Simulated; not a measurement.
# One shape, several levels: SiH4 (silane)

We compute a comparison of 4 runs (CAM-B3LYP/STO-3G, B3LYP/6-31G*, PBE0/def2-SVP, BLYP/pcseg-2) of SiH4 (silane). 

Program for the calculation: unnamed code.

4 further runs of the same task are left out: 2 that didn't finish, 2 set aside as unsound or not needed.

**What is known from experiment.**

All values here are for the gas-phase molecule and come from reference works, so they suit general comparison rather than fine tests. The Si–H bond length is given as 1.480 ± 0.005 Å [3], with 1.479 Å [1] and 1.481 Å [2] beside it.

The vibrational fundamentals include the symmetric stretch ν₁ (a₁) at 2187.0 cm⁻¹, the antisymmetric stretch ν₃ (t₂) at 2190.6 cm⁻¹ and the bend ν₄ (t₂) at 914.2 cm⁻¹ [7]. Anharmonicity puts the observed stretches roughly 80 cm⁻¹ below harmonic frequencies, far more than the gap between the two.

The standard enthalpy of formation of the gas is 34.3 kJ/mol [4]; another compilation gives 8.2 kcal/mol at 298.15 K [6], which is the same value within rounding. Relative to a static reaction energy from solid silicon and H₂, zero-point motion raises the enthalpy by about 20 kJ/mol, and thermal terms at room temperature lower it by about 10 kJ/mol.

The first ionisation energy is 11.00 ± 0.02 eV [10]. This corresponds to the adiabatic threshold; vertical ionisation lies more than 1 eV higher, because the cation distorts strongly from the tetrahedral shape.

For the Si 2p core level, Rydberg series limits in soft X-ray absorption lie at 107.2 eV (2p₃/₂) and 107.8 eV (2p₁/₂) [9]. The difference of 0.6 eV is the spin-orbit splitting. Photoelectron spectroscopy gives a Si 2p binding energy of 107.1 eV [12], slightly below both limits.

Gas-kinetic measurements give Arrhenius activation energies for hydrogen abstraction. For attack by CF₃ they are 4.9 kcal/mol with SiH₄ and 6.0 kcal/mol with SiD₄; for CH₃ they are 6.9 and 8.2 kcal/mol [8]. Deuteration thus raises the activation energy by 1.1 and 1.3 kcal/mol, in the direction expected from the lower zero-point energy of the Si–D bond. These are fitted rate parameters, not classical barrier heights.

The remaining values are less secure. The bend ν₂ (e) is listed at 974.6 cm⁻¹ [7], a little above the usual value of about 970 cm⁻¹. Stretching frequencies of 2180 cm⁻¹ (symmetric) and 2183 cm⁻¹ (antisymmetric) [1] are old and several cm⁻¹ too low. A formation enthalpy of 30.54 kJ/mol [5] is likewise an older figure, below the now usual 34 kJ/mol. The average dipole polarizability of 5.44 × 10⁻²⁴ cm³ [11] is unusually high, the usual value being about 4.8 × 10⁻²⁴ cm³.

Sources

[1] a printed reference work, on XH stretching frequencies of simple hydrides
[2] a printed reference work, on equilibrium geometries of small hydride molecules
[3] a printed reference work, on bond lengths and angles of inorganic molecules
[4] a printed reference work, on standard thermodynamic data of inorganic substances
[5] a printed reference work, on standard thermochemical data of inorganic and organic substances
[6] a printed reference work, on standard thermochemical properties of inorganic compounds
[7] a printed reference work, on vibrational frequencies of small polyatomic molecules
[8] a printed reference work, on gas-phase hydrogen abstraction by radicals from silanes
[9] a printed reference work, on synchrotron absorption and photoionization spectroscopy of molecules
[10] a printed reference work, on ionisation energies of gas-phase atoms and small molecules
[11] a printed reference work, on average electric dipole polarizabilities of molecules
[12] a printed reference work, on core-level binding energies from photoelectron spectroscopy

The runs below aren't set against these values.

### 1 The system as given

SiH4 has 5 atoms, charge 0, and is taken as a singlet. SMILES: `[SiH4]`. Geometry: relaxed at PBE0-D4/def2-TZVP.

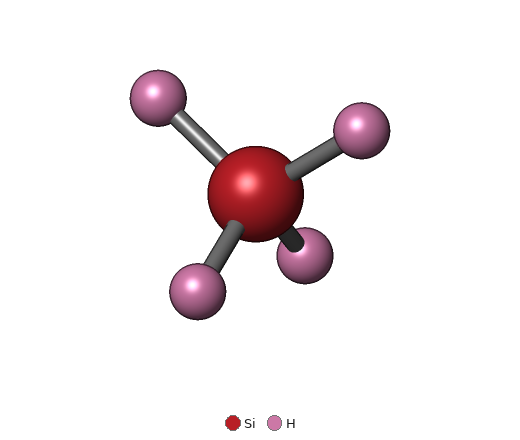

Viewed from a chosen angle; silicon red, hydrogen pink.

### 2 Energy and gradient at CAM-B3LYP/STO-3G (run 1)

Input file run.yaml:

```yaml
crystal:
  periodic: [false, false, false]
  atoms:
    - {symbol: Si, position_ang: [-0.000000, 0.000000, -0.000100]}
    - {symbol: H, position_ang: [0.967600, -0.688400, 0.890900]}
    - {symbol: H, position_ang: [-1.331000, 0.044900, 0.656000]}
    - {symbol: H, position_ang: [-0.105100, -0.740300, -1.282600]}
    - {symbol: H, position_ang: [0.468500, 1.383800, -0.264200]}
basis:
  gaussian: {orbitals: STO-3G}
magnetization: {spin_polarized: false}
hamiltonian: {xc: {name: CAM-B3LYP}}
accuracy: high
output: {forces: true, orbitals: {seedname: orbitals}}
```

Command:

```sh
dft run run.yaml --threads 1 --pin off --max-ram 2610MiB --events-out events.jsonl --progress --plain --runs-dir runs
```

The log of the run:

```text
Warning: RAYON_NUM_THREADS=1 ignored (pool sized by the plan → 1); use --threads N
Functional definition: CAM-B3LYP
  name "CAM-B3LYP"
  parameter alpha = 0.19
  parameter beta = 0.46
  parameter omega = 0.33/bohr
  parameter ac = 0.81
  exchange = (1 - alpha - beta)*b88_x + beta*b88_x_sr(omega) + alpha*exact_x + beta*exact_x_lr(omega)
  correlation = (1 - ac)*vwn5_c + ac*lyp_c
201 factors; integrals over basis functions are off by at most 1.0e-8 eV
112 factors; integrals over basis functions are off by at most 4.5e-10 eV
mean field evaluation 1: about -7849.8751 eV, gradient 1.1e1 eV
mean field evaluation 2: about -7850.2471 eV, gradient 4.3e0 eV
mean field evaluation 4: about -7850.3089 eV, gradient 1.9e-1 eV
mean field evaluation 8: about -7850.2556 eV, gradient 1.0e-4 eV
mean field -7850.25557817 eV, -288.4915714035 hartree, gradient 5.8e-9 eV, S^2 0.000000; 0 other end points of the search recorded, 0 dependent functions left out
the calculation of the forces begins
reference -7850.25558974 eV, -288.4915718285 hartree; 9, 9 occupied and 4, 4 virtual orbitals, 201 factors
Total energy: -7850.25558974 eV, -288.4915718285 hartree
Atom 0 at    -0.000000     0.000000    -0.000100 Å, force     0.000178     0.001054     0.002681 eV/Å
Atom 1 at     0.967600    -0.688400     0.890900 Å, force    -0.763591     0.543410    -0.704000 eV/Å
Atom 2 at    -1.331000     0.044900     0.656000 Å, force     1.050742    -0.035242    -0.518696 eV/Å
Atom 3 at    -0.105100    -0.740300    -1.282600 Å, force     0.082966     0.584274     1.011762 eV/Å
Atom 4 at     0.468500     1.383800    -0.264200 Å, force    -0.370295    -1.093496     0.208253 eV/Å
Dipole moment:     0.000001     0.000007    -0.000112 e Å
```

Run time: 0.76 s. Hardware: 1 thread of Arm Neoverse V2, shared host.

### 3 Energy and gradient at B3LYP/6-31G(d) (spherical functions) (run 2)

Input file in.yaml:

```yaml
crystal:
  periodic: [false, false, false]
  atoms:
    - {symbol: Si, position_ang: [-0.000000, 0.000000, -0.000100]}
    - {symbol: H, position_ang: [0.967600, -0.688400, 0.890900]}
    - {symbol: H, position_ang: [-1.331000, 0.044900, 0.656000]}
    - {symbol: H, position_ang: [-0.105100, -0.740300, -1.282600]}
    - {symbol: H, position_ang: [0.468500, 1.383800, -0.264200]}
basis:
  gaussian: {orbitals: 6-31G_st_-spherical.json}
magnetization: {spin_polarized: false, initial_magnetization: 0}
hamiltonian: {xc: {name: B3LYP}}
accuracy: high
output: {forces: true, orbitals: {seedname: orbitals}}
```

The basis set 6-31G* is read from a file made from the Basis Set Exchange's data (not shown).

Command:

```sh
dft run in.yaml --threads 1 --pin off --max-ram 2610MiB --events-out events.jsonl --progress --plain --runs-dir runs
```

The log of the run, shortened:

```text
Warning: RAYON_NUM_THREADS=1 ignored (pool sized by the plan → 1); use --threads N
Functional definition: B3LYP
  name "B3LYP"
[...]
527 factors; integrals over basis functions are off by at most 3.3e-9 eV
[...]
mean field -7942.51282794 eV, -291.8819627982 hartree, gradient 4.2e-9 eV, S^2 0.000000; 0 other end points of the search recorded, 0 dependent functions left out
[...]
reference -7942.51286078 eV, -291.8819640051 hartree; 9, 9 occupied and 17, 17 virtual orbitals, 527 factors
Total energy: -7942.51286078 eV, -291.8819640051 hartree
Atom 0 at    -0.000000     0.000000    -0.000100 Å, force     0.000150     0.000893     0.001747 eV/Å
Atom 1 at     0.967600    -0.688400     0.890900 Å, force     0.018244    -0.012849     0.016123 eV/Å
Atom 2 at    -1.331000     0.044900     0.656000 Å, force    -0.024779     0.001004     0.011628 eV/Å
Atom 3 at    -0.105100    -0.740300    -1.282600 Å, force    -0.001956    -0.013871    -0.024406 eV/Å
Atom 4 at     0.468500     1.383800    -0.264200 Å, force     0.008341     0.024823    -0.005092 eV/Å
Dipole moment:    -0.000001    -0.000006    -0.000113 e Å
```

It took 1.1 s on 1 thread of Arm Neoverse V2, shared host.

Run 3 isn't shown in full; the table further down has it.

### 4 Energy and gradient at BLYP/pcseg-2 (run 4)

Changes to in.yaml since step 3:

```diff
@@ -9,5 +9,6 @@
 basis:
-  gaussian: {orbitals: 6-31G_st_-spherical.json}
-magnetization: {spin_polarized: false, initial_magnetization: 0}
-hamiltonian: {xc: {name: B3LYP}}
+  gaussian:
+    orbitals: pcseg-2
+hamiltonian:
+  xc: {name: BLYP}
 accuracy: high
```

Command:

```sh
dft run in.yaml --threads 1 --pin off --max-ram 2610MiB --events-out events.jsonl --progress --plain --runs-dir runs
```

The log of the run, shortened:

```text
Warning: RAYON_NUM_THREADS=1 ignored (pool sized by the plan → 1); use --threads N
Functional definition: BLYP
  name "BLYP"
[...]
1555 factors; integrals over basis functions are off by at most 4.0e-9 eV
[...]
mean field -7942.56811776 eV, -291.8839946617 hartree, gradient 5.6e-9 eV, S^2 0.000000; 0 other end points of the search recorded, 0 dependent functions left out
[...]
reference -7942.56816592 eV, -291.8839964313 hartree; 9, 9 occupied and 81, 81 virtual orbitals, 1555 factors
Total energy: -7942.56816592 eV, -291.8839964313 hartree
Atom 0 at    -0.000000     0.000000    -0.000100 Å, force     0.000140     0.000834     0.001649 eV/Å
Atom 1 at     0.967600    -0.688400     0.890900 Å, force     0.032412    -0.022933     0.029196 eV/Å
Atom 2 at    -1.331000     0.044900     0.656000 Å, force    -0.044282     0.001656     0.021265 eV/Å
Atom 3 at    -0.105100    -0.740300    -1.282600 Å, force    -0.003494    -0.024702    -0.043155 eV/Å
Atom 4 at     0.468500     1.383800    -0.264200 Å, force     0.015223     0.045145    -0.008956 eV/Å
Dipole moment:    -0.000001    -0.000004    -0.000110 e Å
```

Run time: 3.6 s. Hardware: 1 thread of Arm Neoverse V2, shared host.

### 5 Overview of the runs

| run | level | energy (Eh) | dipole moment (D) | HOMO energy (eV) | LUMO energy (eV) | wall time |
| --- | --- | --- | --- | --- | --- | --- |
| 1 | CAM-B3LYP/STO-3G | -288.491572 | 0.00 | -9.52 | 10.12 | 0.76 s |
| 2 | B3LYP/6-31G* (spherical functions) | -291.881964 | 0.00 | -9.61 | 1.39 | 1.1 s |
| 3 | PBE0/def2-SVP | -291.652663 | 0.00 | -9.85 | 1.50 | 1.3 s |
| 4 | BLYP/pcseg-2 | -291.883996 | 0.00 | -8.43 | 0.11 | 3.6 s |

### 6 What came out

| quantity | value |
| --- | --- |
| run 4: total energy | -291.88400 Eh |
| run 4: dipole moment | 0.00 D |
| run 4: HOMO energy | -8.43 eV |
| run 4: LUMO energy | 0.11 eV |
| run 4: HOMO–LUMO gap | 8.54 eV |
| run 4: largest force on an atom | 0.050 eV/Å |

In words: The HOMO–LUMO gap runs from 8.54 eV (BLYP/pcseg-2) to 19.64 eV (CAM-B3LYP/STO-3G). The two ends differ in method and basis. Totals of different functionals can't be ranked against each other. In run 1 the basis is minimal, so the values are rough. All runs together took 6.8 s, the longest 3.6 s.
